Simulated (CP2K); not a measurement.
**GFN1-xTB run of SiH3 (silyl radical)**

What is the vertical ionisation energy of SiH3 (silyl radical) at GFN1-xTB? 

The results are computed with CP2K 2026.2.

1 further run of the same task is left out (it didn't finish).

**Experimental background.**

The silyl radical is a pyramid of $C_{3v}$ symmetry with three Si–H bonds and an unpaired electron in a silicon orbital of mixed 3s and 3p character; the values below are compiled ones from reference works. The 3p part of that orbital appears in ESR of the radical isolated in krypton, where the $^{29}\mathrm{Si}$ anisotropic coupling constant $B$ has a magnitude of $24$ G [5]. The isotropic $^{1}\mathrm{H}$ coupling of the matrix-trapped radical is $8.1$ G [6]. In krypton the radical rotates, and the observed $g_\perp = 2.005$ and $g_\parallel = 2.007$ [5] are motional averages, not the principal values of a fixed molecule.

The pyramid inverts through a planar form, and its umbrella mode $\nu_2$ ($A_1$) lies at $727.9\ \mathrm{cm^{-1}}$ in the gas [4]. This is an anharmonic interval in a double-well potential, so a harmonic frequency computed at the pyramidal minimum should lie above it.

For the energy of the bonds, the enthalpy of formation of the gas at $298$ K is given as $205.4 \pm 13$ kJ/mol [1] and as $200.4 \pm 2.5$ kJ/mol [2], which agree within their uncertainties. The $\mathrm{H_2Si{-}H}$ dissociation energy is listed as $268$ kJ/mol [3], which is low against the usual value of about $290$ kJ/mol and is doubtful as a benchmark. Adding an electron to the half-filled orbital releases $1.406$ eV, the electron affinity [3].

Sources

[1] a printed reference work, on heats of formation of free radicals
[2] a printed reference work, on enthalpies of formation of free radicals
[3] a printed reference work, on structure and properties of AH3 type molecules
[4] a printed reference work, on vibrational frequencies of pyramidal XH3 molecules
[5] a printed reference work, on ESR of matrix-isolated Group IV hydride radicals
[6] a printed reference work, on EPR hyperfine couplings of small inorganic radicals

The runs below aren't set against these values.

**1. The system as given**

The species is SiH3 (4 atoms), meant as a doublet with charge 0. SMILES: `[SiH3]`. Geometry: relaxed at PBE0-D4/def2-TZVP.

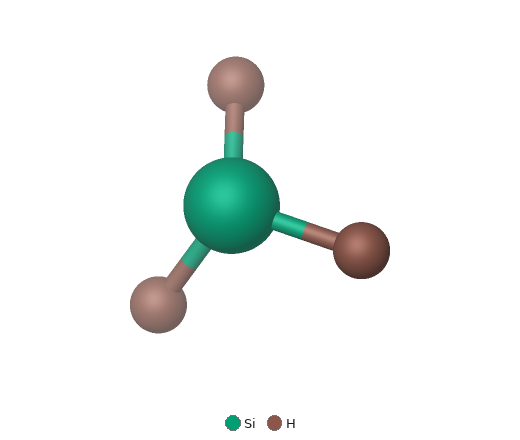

The structure, seen from a chosen angle (silicon teal, hydrogen brown).

**2. The energy at GFN1-xTB**

molecule.inp reads:

```
&GLOBAL
  PROJECT_NAME molecule
  RUN_TYPE ENERGY
  PRINT_LEVEL MEDIUM
&END

&FORCE_EVAL
  METHOD Quickstep
  &DFT
    CHARGE 0
    MULTIPLICITY 2
    UKS T
    &QS
      METHOD XTB
      EPS_DEFAULT 1.0E-10
      &XTB
        GFN_TYPE 1
        CHECK_ATOMIC_CHARGES F
      &END
    &END
    &POISSON
      PERIODIC NONE
      POISSON_SOLVER ANALYTIC
    &END
    &SCF
      SCF_GUESS ATOMIC
      EPS_SCF 1.0E-06
      MAX_SCF 40
      &OT ON
        MINIMIZER DIIS
        PRECONDITIONER FULL_ALL
      &END
      &OUTER_SCF
        EPS_SCF 1.0E-06
        MAX_SCF 10
      &END
    &END
    &PRINT
      &MOMENTS
        PERIODIC F
        REFERENCE COM
        MAX_MOMENT 1
      &END
      &MO_CUBES
        NLUMO 1
        NHOMO -1
        WRITE_CUBE F
      &END
      &HIRSHFELD OFF
      &END
    &END
  &END
  &SUBSYS
    &CELL
      ABC [angstrom] 11.2 12.2 12.1
      PERIODIC NONE
    &END
    &COORD
      Si     5.928650     6.392300     5.834015
      H      6.194020     7.084500     7.121945
      H      5.410830     5.017550     6.058175
      H      5.005980     7.182450     4.978055
    &END
  &END
&END
```

Command:

```sh
$ OMP_NUM_THREADS=1 cp2k.psmp -i molecule.inp > molecule.out 2>&1
```

What it wrote:

```text
CP2K| version string:                                       CP2K version 2026.2
 CP2K| Input file name                                              molecule.inp

 GLOBAL| Basis set file name                                           BASIS_SET
 GLOBAL| Potential file name                                           POTENTIAL
 GLOBAL| Coordinate file name                                      __STD_INPUT__
 GLOBAL| Method name                                                        CP2K
 GLOBAL| Project name                                                   molecule
 GLOBAL| Run type                                                         ENERGY
 GLOBAL| FFT library                                                       FFTW3
 GLOBAL| Diagonalization library                                       ScaLAPACK
 GLOBAL| Global print level                                               MEDIUM
 GLOBAL| Total number of message passing processes                             1
 GLOBAL| Number of threads for this process                                    1
 GLOBAL| CPU model name                                                  UNKNOWN

 CELL| Volume [angstrom^3]:                                          1653.344000
 CELL| Vector a [angstrom]:      11.200     0.000     0.000   |a| =    11.200000
 CELL| Vector b [angstrom]:       0.000    12.200     0.000   |b| =    12.200000
 CELL| Vector c [angstrom]:       0.000     0.000    12.100   |c| =    12.100000
 CELL| Angle (b,c), alpha [degree]:                                    90.000000
 CELL| Angle (a,c), beta  [degree]:                                    90.000000
 CELL| Angle (a,b), gamma [degree]:                                    90.000000
 CELL| Numerically orthorhombic:                                             YES
 CELL| Periodicity                                                          NONE

 GENERATE|  Preliminary Number of Bonds generated:                             0
 GENERATE|  Achieved consistency in connectivity generation.

 xTB| Parameter file                                             xTB1_parameters
 xTB| Basis expansion STO-NG                                                   6
 xTB| Basis expansion STO-NG for Hydrogen                                      4
 xTB| Repulsive pair potential accuracy                               0.1000E-09
 xTB| Repulsive enhancement factor                                      0.000000
 xTB| Halogen interaction potential                                            T
 xTB| Halogen interaction potential cutoff radius                         20.000
 xTB| Nonbonded interactions                                                   F
 xTB| vdW potential type:                                              DFTD3(BJ)
 xTB| D3 Dispersion: Parameter                                         dftd3.dat
 xTB| Huckel constants ks kp kd                        1.850     2.250     2.000
 xTB| Huckel constants ksp k2sh                                  2.080     2.850
 xTB| Mataga-Nishimoto exponent                                            2.000
 xTB| Repulsion potential exponent                                         1.500
 xTB| Coordination number scaling kcn(s) kcn(p) kc     0.006    -0.003    -0.005
 xTB| Electronegativity scaling                                           -0.007
 xTB| Halogen potential scaling kxr kx2                          1.300     0.440
 xTB| SCC mixer:                                                       AUTO
 xTB| tblite accuracy:                                                 1.000E+00
 xTB| tblite SCC mixer damping:                                            0.400
 xTB| tblite SCC mixer iterations:                                           250
 xTB| tblite SCC mixer memory:                                               250
 xTB| tblite SCC mixer solver:                                         GVD
 xTB| tblite SCC mixer omega0:                                         1.000E-02
 xTB| tblite SCC mixer min weight:                                     1.000E+00
 xTB| tblite SCC mixer max weight:                                     1.000E+05
 xTB| tblite SCC mixer weight factor:                                  1.000E-02

 vdW POTENTIAL|                                                   Pair Potential
 vdW POTENTIAL|          DFT-D3 (Version 3.1)
 vdW POTENTIAL|          Potential Form: S. Grimme et al, JCP 132: 154104 (2010)
 vdW POTENTIAL|          BJ Damping: S. Grimme et al, JCC 32: 1456 (2011)
 vdW POTENTIAL|          Cutoff Radius [Bohr]:                             15.00
 vdW POTENTIAL|          s6 Scaling Factor:                               1.0000
 vdW POTENTIAL|          a1 Damping Factor:                               0.6300
 vdW POTENTIAL|          s8 Scaling Factor:                               2.4000
 vdW POTENTIAL|          a2 Damping Factor:                               5.0000
 vdW POTENTIAL|          Cutoff for CN calculation:                   0.1000E-05

 ATOMIC KIND INFORMATION

  1. Atomic kind: Si                                    Number of atoms:       1

     Orbital Basis Set                                            Silicon_STO-6G

       Number of orbital shell sets:                                           3
       Number of orbital shells:                                               3
       Number of primitive Cartesian functions:                               18
       Number of Cartesian basis functions:                                   10
       Number of spherical basis functions:                                    9
       Norm type:                                                              2

     AE Potential information for                                        Silicon
       Gaussian exponent of the core charge distribution:               1.623245
       Electronic configuration (s p d ...):                       2   2   0   0

  2. Atomic kind: H                                     Number of atoms:       3

     Orbital Basis Set                                           Hydrogen_STO-4G

       Number of orbital shell sets:                                           2
       Number of orbital shells:                                               2
       Number of primitive Cartesian functions:                               16
       Number of Cartesian basis functions:                                    2
       Number of spherical basis functions:                                    2
       Norm type:                                                              2

     AE Potential information for                                       Hydrogen
       Gaussian exponent of the core charge distribution:              12.500000
       Electronic configuration (s p d ...):                       1   0   0   0

 MOLECULE KIND INFORMATION

 All atoms are their own molecule, skipping detailed information

 TOTAL NUMBERS AND MAXIMUM NUMBERS

  Total number of            - Atomic kinds:                                   2
                             - Atoms:                                          4
                             - Shell sets:                                     9
                             - Shells:                                         9
                             - Primitive Cartesian functions:                 66
                             - Cartesian basis functions:                     16
                             - Spherical basis functions:                     15

  Maximum angular momentum of the orbital basis functions:                     2

 MODULE QUICKSTEP: ATOMIC COORDINATES IN ANGSTROM

   Atom Kind Element         X             Y             Z       Z(eff)     Mass
      1    1 Si   14      5.928650      6.392300      5.834015   4.0000  28.0855
      2    2 H     1      6.194020      7.084500      7.121945   1.0000   1.0079
      3    2 H     1      5.410830      5.017550      6.058175   1.0000   1.0079
      4    2 H     1      5.005980      7.182450      4.978055   1.0000   1.0079

 SCF PARAMETERS         Density guess:                                    ATOMIC
                        --------------------------------------------------------
                        max_scf:                                              40
                        max_scf_history:                                       0
                        max_diis:                                              4
                        --------------------------------------------------------
                        eps_scf:                                        1.00E-06
                        eps_scf_history:                                0.00E+00
                        eps_diis:                                       0.00E+00
                        eps_eigval:                                     1.00E-05
                        --------------------------------------------------------
                        level_shift [a.u.]:                             0.000000
                        --------------------------------------------------------
                        Outer loop SCF in use
                        No variables optimised in outer loop
                        eps_scf                                         1.00E-06
                        max_scf                                               10
                        No outer loop optimization
                        step_size                                       5.00E-01

 PW_GRID| Information for grid number                                          1
 PW_GRID| Cutoff [a.u.]                                                      1.0
 PW_GRID| spherical cutoff:                                                   NO
 PW_GRID|   Bounds   1             -4       4                Points:           9
 PW_GRID|   Bounds   2             -6       5                Points:          12
 PW_GRID|   Bounds   3             -6       5                Points:          12
 PW_GRID| Volume element (a.u.^3)   8.609         Volume (a.u.^3)     11157.3185
 PW_GRID| Grid span                                                    FULLSPACE

 POISSON| Solver                                                        ANALYTIC
 POISSON| Periodicity                                                       NONE

 Extrapolation method: initial_guess

 Spin 1

 Number of electrons:                                                          4
 Number of occupied orbitals:                                                  4
 Number of molecular orbitals:                                                 4

 Spin 2

 Number of electrons:                                                          3
 Number of occupied orbitals:                                                  3
 Number of molecular orbitals:                                                 3

 Number of orbital functions:                                                 15
 Number of independent orbital functions:                                     15

 SCF WAVEFUNCTION OPTIMIZATION

  ----------------------------------- OT ---------------------------------------
  Minimizer      : DIIS                : direct inversion
                                         in the iterative subspace
                                         using   7 DIIS vectors
                                         safer DIIS on
  Preconditioner : FULL_ALL            : diagonalization, state selective
  Precond_solver : DEFAULT
  stepsize       :    0.15000000                  energy_gap     :    0.08000000
  eps_taylor     :   0.10000E-15                  max_taylor     :             4
  ----------------------------------- OT ---------------------------------------

  Step     Update method      Time    Convergence         Total energy    Change
  ------------------------------------------------------------------------------
     1 OT DIIS     0.15E+00    0.0     0.02115391        -3.3664997058 -3.37E+00
     2 OT DIIS     0.15E+00    0.0     0.00869487        -3.3714373494 -4.94E-03
     3 OT DIIS     0.15E+00    0.0     0.00093153        -3.3725021108 -1.06E-03
     4 OT DIIS     0.15E+00    0.0     0.00033661        -3.3725160617 -1.40E-05
     5 OT DIIS     0.15E+00    0.0     0.00014527        -3.3725177936 -1.73E-06
     6 OT DIIS     0.15E+00    0.0     0.00002876        -3.3725181135 -3.20E-07
     7 OT DIIS     0.15E+00    0.0     0.00000406        -3.3725181269 -1.34E-08
     8 OT DIIS     0.15E+00    0.0     0.00000025        -3.3725181272 -3.41E-10

  *** SCF run converged in     8 steps ***

  Core Hamiltonian energy:                                     -3.39866612461277
  Repulsive potential energy:                                   0.02218302407809
  Electronic energy:                                            0.00424211323688
  DFTB3 3rd order energy:                                       0.00024776797449
  Dispersion energy:                                           -0.00052490792432
  Correction for halogen bonding:                               0.00000000000000

  Total energy:                                                -3.37251812724762

  outer SCF iter =    1 RMS gradient =   0.25E-06 energy =         -3.3725181272
  outer SCF loop converged in   1 iterations or    8 steps

 MULLIKEN POPULATION ANALYSIS

 # Atom  Element  Kind  Atomic population (alpha,beta)   Net charge  Spin moment
      1   Si         1           2.353932     1.475583     0.170484     0.878349
      2   H          2           0.548689     0.508139    -0.056829     0.040550
      3   H          2           0.548689     0.508139    -0.056828     0.040550
      4   H          2           0.548689     0.508139    -0.056828     0.040551
 # Total charge and spin         4.000000     3.000000     0.000000

 TB_DIPOLE| Dipole type                                             non-periodic
 TB_DIPOLE| Ref. Point [Bohr]      11.13157576      12.08628439      11.06486348
 TB_DIPOLE| Moment [a.u.]           0.12619461      -0.01155587      -0.07046335
 TB_DIPOLE| Moment [Debye]          0.32075468      -0.02937210      -0.17909996
 TB_DIPOLE| Derivative [a.u.]       0.00000000       0.00000000       0.00000000

 -------------------------------------------------------------------------------
 ----                             MULTIGRID INFO                            ----
 -------------------------------------------------------------------------------
 total grid count     :          1190              cutoff [a.u.]            1.00

 PW_GRID| Information for grid number                                          2
 PW_GRID| Cutoff [a.u.]                                                      1.0
 PW_GRID| spherical cutoff:                                                   NO
 PW_GRID|   Bounds   1             -4       4                Points:           9
 PW_GRID|   Bounds   2             -6       5                Points:          12
 PW_GRID|   Bounds   3             -6       5                Points:          12
 PW_GRID| Volume element (a.u.^3)   8.609         Volume (a.u.^3)     11157.3185
 PW_GRID| Grid span                                                    FULLSPACE

 POISSON| Solver                                                        ANALYTIC
 POISSON| Periodicity                                                       NONE

  Eigenvalues of the occupied subspace spin            1
 ---------------------------------------------
      -0.63596969     -0.48190449     -0.48190374     -0.32950035
 Fermi Energy [eV] :   -8.966161

  Eigenvalues of the occupied subspace spin            2
 ---------------------------------------------
      -0.63596969     -0.48190449     -0.48190374
 Fermi Energy [eV] :  -13.113268

 ENERGY| Total FORCE_EVAL ( QS ) energy [hartree]             -3.372518127247623

 MEMORY| Estimated peak process memory [MiB]                                 152

 -------------------------------------------------------------------------------
 ----                             MULTIGRID INFO                            ----
 -------------------------------------------------------------------------------
 total grid count     :          3458              cutoff [a.u.]            1.00

 -------------------------------------------------------------------------------
 -                                                                             -
 -                                T I M I N G                                  -
 -                                                                             -
 -------------------------------------------------------------------------------
 SUBROUTINE                       CALLS  ASD         SELF TIME        TOTAL TIME
                                MAXIMUM       AVERAGE  MAXIMUM  AVERAGE  MAXIMUM
 CP2K                                 1  1.0    0.004    0.004    0.155    0.155
 qs_energies                          1  2.0    0.000    0.000    0.099    0.099
 scf_env_do_scf                       1  3.0    0.000    0.000    0.094    0.094
 scf_env_do_scf_inner_loop            8  4.0    0.000    0.000    0.087    0.087
 qs_scf_new_mos                       8  5.0    0.000    0.000    0.083    0.083
 qs_scf_loop_do_ot                    8  6.0    0.000    0.000    0.083    0.083
 ot_scf_mini                          8  7.0    0.000    0.000    0.079    0.079
 dbcsr_multiply_generic             410 10.1    0.005    0.005    0.078    0.078
 ot_mini                              8  8.0    0.000    0.000    0.058    0.058
 qs_init_subsys                       1  2.0    0.002    0.002    0.052    0.052
 qs_ot_get_derivative                16  9.0    0.000    0.000    0.048    0.048
 qs_dispersion_pairpot_init           1  3.0    0.046    0.046    0.046    0.046
 qs_ot_get_derivative_taylor         16 10.0    0.000    0.000    0.037    0.037
 make_m2s                           820 11.1    0.002    0.002    0.033    0.033
 multiply_cannon                    410 11.1    0.013    0.013    0.021    0.021
 -------------------------------------------------------------------------------

 -------------------------------------------------------------------------------
```

Wall time 0.34 s (1 thread of Arm Neoverse V2, shared host).

(Continued in part 2 of 2.)
